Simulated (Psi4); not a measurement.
# PBE/def2-TZVPP (core potential) run of CsCl (SMILES [Cl][Cs])

What is the vertical ionisation energy of CsCl at PBE/def2-TZVPP (core potential)? 

The calculation is run with Psi4 1.11.

1 further run of the same task is left out (it didn't finish).

**Experimental background.**

The equilibrium Cs–Cl distance is 2.9063 Å by microwave spectroscopy, a compiled value [2]; another compilation gives 2.91 Å [1], which is the same length to fewer decimals. Two compiled bond energies refer to the diatomic molecule: 435 kJ/mol [4], an older figure that later values slightly exceed, and 105 kcal/mol [5], which is about 4 kJ/mol higher. Separation into the ions Cs⁺ and Cl⁻ takes 4.870 eV, a compiled experimental De [3]. This is a different quantity from the energy needed to form neutral atoms, and it is larger by about 0.3 eV, because ionizing caesium costs more than chlorine returns on taking up the electron. The equilibrium distance and De both refer to the potential minimum and can be set directly beside a static calculation, whereas a dissociation energy counted from the vibrational ground state is smaller by the zero-point energy, roughly 0.01 eV.

The compiled electric dipole moments are 10.36 D [1], 10.42 D [7] and 10.5 D [6]. The last is an old value, slightly above the modern one of about 10.4 D. For the quadrupole coupling of the ³⁵Cl nucleus, a magnitude of 3 MHz is compiled [8]; this is a rough, old figure, and later measurements give a smaller coupling, so it indicates only that the coupling is weak and is no test of a calculated field gradient.

Sources

[1] a printed reference work, on dipole moments and bond data of small molecules
[2] a printed reference work, on bond lengths and angles of gas-phase inorganic molecules
[3] a printed reference work, on ionic bond model for alkali halide molecules
[4] a printed reference work, on melting points, boiling points and bond dissociation energies
[5] a printed reference work, on polar covalence and bond energies of gaseous halides
[6] a printed reference work, on ionic character and dipole moments of diatomics
[7] a printed reference work, on bond lengths and dipole moments of small molecules
[8] a printed reference work, on nuclear quadrupole coupling in diatomic halides

This is context; the session makes no direct comparison.

### Step 1. The structure to begin with

CsCl has 2 atoms, charge 0, and is taken as a singlet. SMILES: `[Cl][Cs]`. The bond length is the measured one.

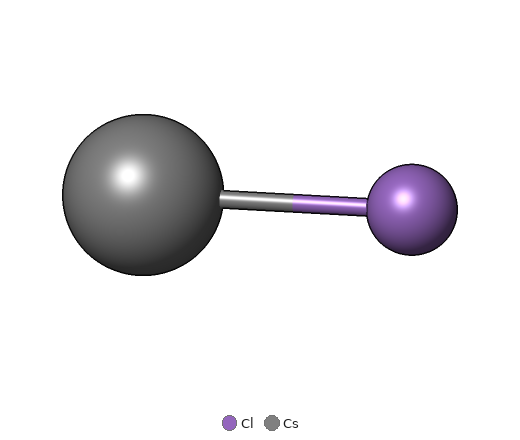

The structure, seen from a chosen angle (chlorine purple, caesium grey).

### Step 2. The energy at PBE/def2-TZVPP (core potential)

calc.py

```python
import psi4

psi4.set_memory(1600000000)
psi4.set_num_threads(1)
psi4.core.set_output_file('output.dat', False)

m = psi4.geometry("""
Cl     0.00000000     0.00000000     0.00000000
Cs     0.00000000     0.00000000     5.49205812
units bohr
symmetry c1
""")

options = {'puream': True, 'e_convergence': 1e-09, 'd_convergence': 1e-08, 'scf_type': 'pk', 'dft_radial_points': 99, 'dft_spherical_points': 590}
psi4.set_options(options)

E, wfn = psi4.energy("pbe/def2-TZVPP", return_wfn=True)
psi4.oeprop(wfn, "WIBERG_LOWDIN_INDICES", "LOWDIN_CHARGES", "MAYER_INDICES")
print(f'total energy {E:.8f} hartree = {E * 27.211386:.5f} eV')
for k, v in sorted(psi4.core.scalar_variables().items()):
    print(f'{k:45s} {v:18.10f}')
```

Launch:

```bash
python calc.py
```

output.dat:

```text
[...]
    !!!  WARNING: ECP capability is in beta. Please check occupations closely.  !!!
[...]
  Running in c1 symmetry.
[...]
  Nuclear repulsion =   27.858408752600745
[...]
  Multiplicity = 1
[...]
  Nalpha       = 13
  Nbeta        = 13
[...]
    Number of basis functions: 78
[...]
   @RKS iter   1:  -480.14473801738632   -4.23958e-01   6.57788e-03 DIIS/ADIIS
[...]
   @RKS iter  11:  -480.26750812970766   -2.95586e-12   2.24846e-09 DIIS
[...]
    Orbital Energies [Eh]
    ---------------------
    Doubly Occupied:
       1A   -100.521435     2A     -9.035745     3A     -6.852420
       4A     -6.852215     5A     -6.852215     6A     -0.984295
       7A     -0.603506     8A     -0.493249     9A     -0.493249
      10A     -0.481173    11A     -0.178472    12A     -0.175193
      13A     -0.175193
[...]
  @RKS Final Energy:  -480.26750812970766
   => Energetics <=
    Nuclear Repulsion Energy =             27.8584087526007451
    One-Electron Energy =                -726.7016400563117031
    Two-Electron Energy =                 249.9150482729299938
    DFT Exchange-Correlation Energy =     -31.3393250989267393
    Empirical Dispersion Energy =           0.0000000000000000
    VV10 Nonlocal Energy =                  0.0000000000000000
    Total Energy =                       -480.2675081297076645
[...]
 Multipole Moments:
 ------------------------------------------------------------------------------------
     Multipole            Electronic (a.u.)      Nuclear  (a.u.)        Total (a.u.)
 ------------------------------------------------------------------------------------
 L = 1.  Multiply by 2.5417464519 to convert [e a0] to [Debye]
 Dipole X            :         -0.0000000            0.0000000           -0.0000000
 Dipole Y            :          0.0000001            0.0000000            0.0000001
 Dipole Z            :         67.4482605          -63.6205595            3.8277010
 Magnitude           :                                                    3.8277010
[...]
```

On the terminal:

```text
total energy -480.26750813 hartree = -13068.74455 eV
CURRENT ENERGY                                   -480.2675081297
CURRENT REFERENCE ENERGY                         -480.2675081297
DD SOLVATION ENERGY                                 0.0000000000
DFT FUNCTIONAL TOTAL ENERGY                      -480.2675081297
DFT TOTAL ENERGY                                 -480.2675081297
DFT VV10 ENERGY                                     0.0000000000
DFT XC ENERGY                                     -31.3393250989
GRID ELECTRONS ALPHA                               13.0000003352
GRID ELECTRONS BETA                                13.0000003352
GRID ELECTRONS TOTAL                               26.0000006704
NUCLEAR REPULSION ENERGY                           27.8584087526
ONE-ELECTRON ENERGY                              -726.7016400563
PCM POLARIZATION ENERGY                             0.0000000000
PE ENERGY                                           0.0000000000
SCF ITERATION ENERGY                             -480.2675081297
SCF ITERATIONS                                     11.0000000000
SCF TOTAL ENERGY                                 -480.2675081297
TWO-ELECTRON ENERGY                               249.9150482729
XC GRID RADIAL POINTS                              99.0000000000
XC GRID SPHERICAL POINTS                          590.0000000000
XC GRID TOTAL POINTS                           111395.0000000000
```

Wall time 6.6 s (1 thread of Intel Xeon Platinum 8259CL at 2.50GHz (Skylake/Cascade Lake), shared host); peak memory 0.49 GiB.

### Step 3. The doublet cation: energy and gradient at UPBE/def2-TZVPP (core potential)

input.json

```json
{
  "schema_name": "qcschema_input",
  "schema_version": 1,
  "molecule": {
    "schema_name": "qcschema_molecule",
    "schema_version": 2,
    "symbols": ["Cl", "Cs"],
    "geometry": [0.0, 0.0, 0.0, 0.0, 0.0, 5.49205812],
    "molecular_charge": 1,
    "molecular_multiplicity": 2,
    "fix_symmetry": "c1"
  },
  "driver": "gradient",
  "model": {
    "method": "pbe",
    "basis": "def2-TZVPP"
  },
  "keywords": {
    "reference": "uks",
    "puream": true,
    "e_convergence": 1e-09,
    "d_convergence": 1e-08,
    "scf_type": "pk",
    "dft_radial_points": 99,
    "dft_spherical_points": 590,
    "maxiter": 100,
    "scf_properties": ["LOWDIN_CHARGES", "QUADRUPOLE", "MULLIKEN_CHARGES"]
  }
}
```

Launch:

```bash
psi4 --qcschema input.json -n 1 --memory 1600MB
```

stdout, cut to the lines that bear on the results:

```text
[...]
    !!!  WARNING: ECP capability is in beta. Please check occupations closely.  !!!
[...]
  Running in c1 symmetry.
[...]
  Nuclear repulsion =   27.858408752600745
[...]
  Multiplicity = 2
[...]
  Nalpha       = 13
  Nbeta        = 12
[...]
    Number of basis functions: 78
[...]
   @UKS iter   1:  -479.92675112220678   -2.05971e-01   3.50541e-03 ADIIS/DIIS
[...]
   @UKS iter  14:  -479.94965484659940    1.31308e-11   9.99492e-09 DIIS
[...]
   @S^2 Observed:                7.529951387E-01
[...]
  @UKS Final Energy:  -479.94965484659940
   => Energetics <=
    Nuclear Repulsion Energy =             27.8584087526007451
    One-Electron Energy =                -719.0174899910180102
    Two-Electron Energy =                 242.2837494024781790
    DFT Exchange-Correlation Energy =     -31.0743230106603363
    Empirical Dispersion Energy =           0.0000000000000000
    VV10 Nonlocal Energy =                  0.0000000000000000
    Total Energy =                       -479.9496548465994010
[...]
 Multipole Moments:
 ------------------------------------------------------------------------------------
     Multipole            Electronic (a.u.)      Nuclear  (a.u.)        Total (a.u.)
 ------------------------------------------------------------------------------------
 L = 1.  Multiply by 2.5417464519 to convert [e a0] to [Debye]
 Dipole X            :         -0.0000000            0.0000000           -0.0000000
 Dipole Y            :          0.0000000            0.0000000            0.0000000
 Dipole Z            :         64.2238761          -63.6205595            0.6033166
 Magnitude           :                                                    0.6033166
 L = 2.  Multiply by 1.3450342976 to convert [e a0^2] to [Debye ang]
 Quadrupole XX       :        -21.8237365            0.0000000          -21.8237365
 Quadrupole XY       :          0.1561417            0.0000000            0.1561417
[...]
  Mulliken Charges: (a.u.)
   Center  Symbol    Alpha    Beta     Spin     Total
[...]
  -Total Gradient:
     Atom            X                  Y                   Z
    ------   -----------------  -----------------  -----------------
       1       -0.000000000014    -0.000000000261     0.033029686316
       2        0.000000000014     0.000000000260    -0.033027397211
[...]
```

The result, in JSON:

```text
{
 "driver": "gradient",
 "model": {
  "method": "pbe",
  "basis": "def2-TZVPP"
 },
 "success": true,
 "return_result": [-1.3782166787237301e-11, -2.607438543785404e-10, 0.03302968631619336, 1.3580895154381344e-11, 2.5978624089549807e-10, -0.03302739721056184],
 "properties": {
  "calcinfo_nbasis": 78,
  "calcinfo_nmo": 78,
  "calcinfo_nalpha": 13,
  "calcinfo_nbeta": 12,
  "calcinfo_natom": 2,
  "nuclear_repulsion_energy": 27.858408752600745,
  "return_energy": -479.9496548465994,
  "return_gradient": [-1.3782166787237301e-11, -2.607438543785404e-10, 0.03302968631619336, 1.3580895154381344e-11, 2.5978624089549807e-10, -0.03302739721056184],
  "scf_one_electron_energy": -719.017489991018,
  "scf_two_electron_energy": 242.28374940247818,
  "scf_xc_energy": -31.074323010660336,
  "scf_dipole_moment": [-3.4345158242883647e-09, 3.5814664672585425e-09, 0.6033165919199774],
  "scf_total_energy": -479.9496548465994,
  "scf_total_gradient": [-1.3782166787237301e-11, -2.607438543785404e-10, 0.03302968631619336, 1.3580895154381344e-11, 2.5978624089549807e-10, -0.03302739721056184],
  "scf_iterations": 14
 }
}
```

Wall time 13 s (1 thread of Intel Xeon Platinum 8259CL at 2.50GHz (Skylake/Cascade Lake), shared host); peak memory 0.49 GiB.

### Step 4. Outcome

Level: PBE/def2-TZVPP (core potential).

| quantity | value |
| --- | --- |
| singlet CsCl: total energy | -480.26751 Eh |
| singlet CsCl: dipole moment | 9.73 D |
| singlet CsCl: HOMO energy | -4.77 eV |
| singlet CsCl: LUMO energy | -1.56 eV |
| singlet CsCl: HOMO–LUMO gap | 3.20 eV |
| doublet cation: total energy | -479.94965 Eh |
| doublet cation: HOMO energy (highest over α and β) | -12.96 eV |
| doublet cation: LUMO energy (lowest over α and β) | -12.64 eV |
| doublet cation: ⟨S²⟩ | 0.753 |
| doublet cation: largest force on an atom | 1.698 eV/Å |
| vertical ionisation energy (to the doublet cation) | 8.649 eV |

What this shows: Removing an electron at fixed nuclei costs 8.65 eV (199 kcal/mol). The negative HOMO energy of the first species, 4.77 eV, lies 3.88 eV below that difference.
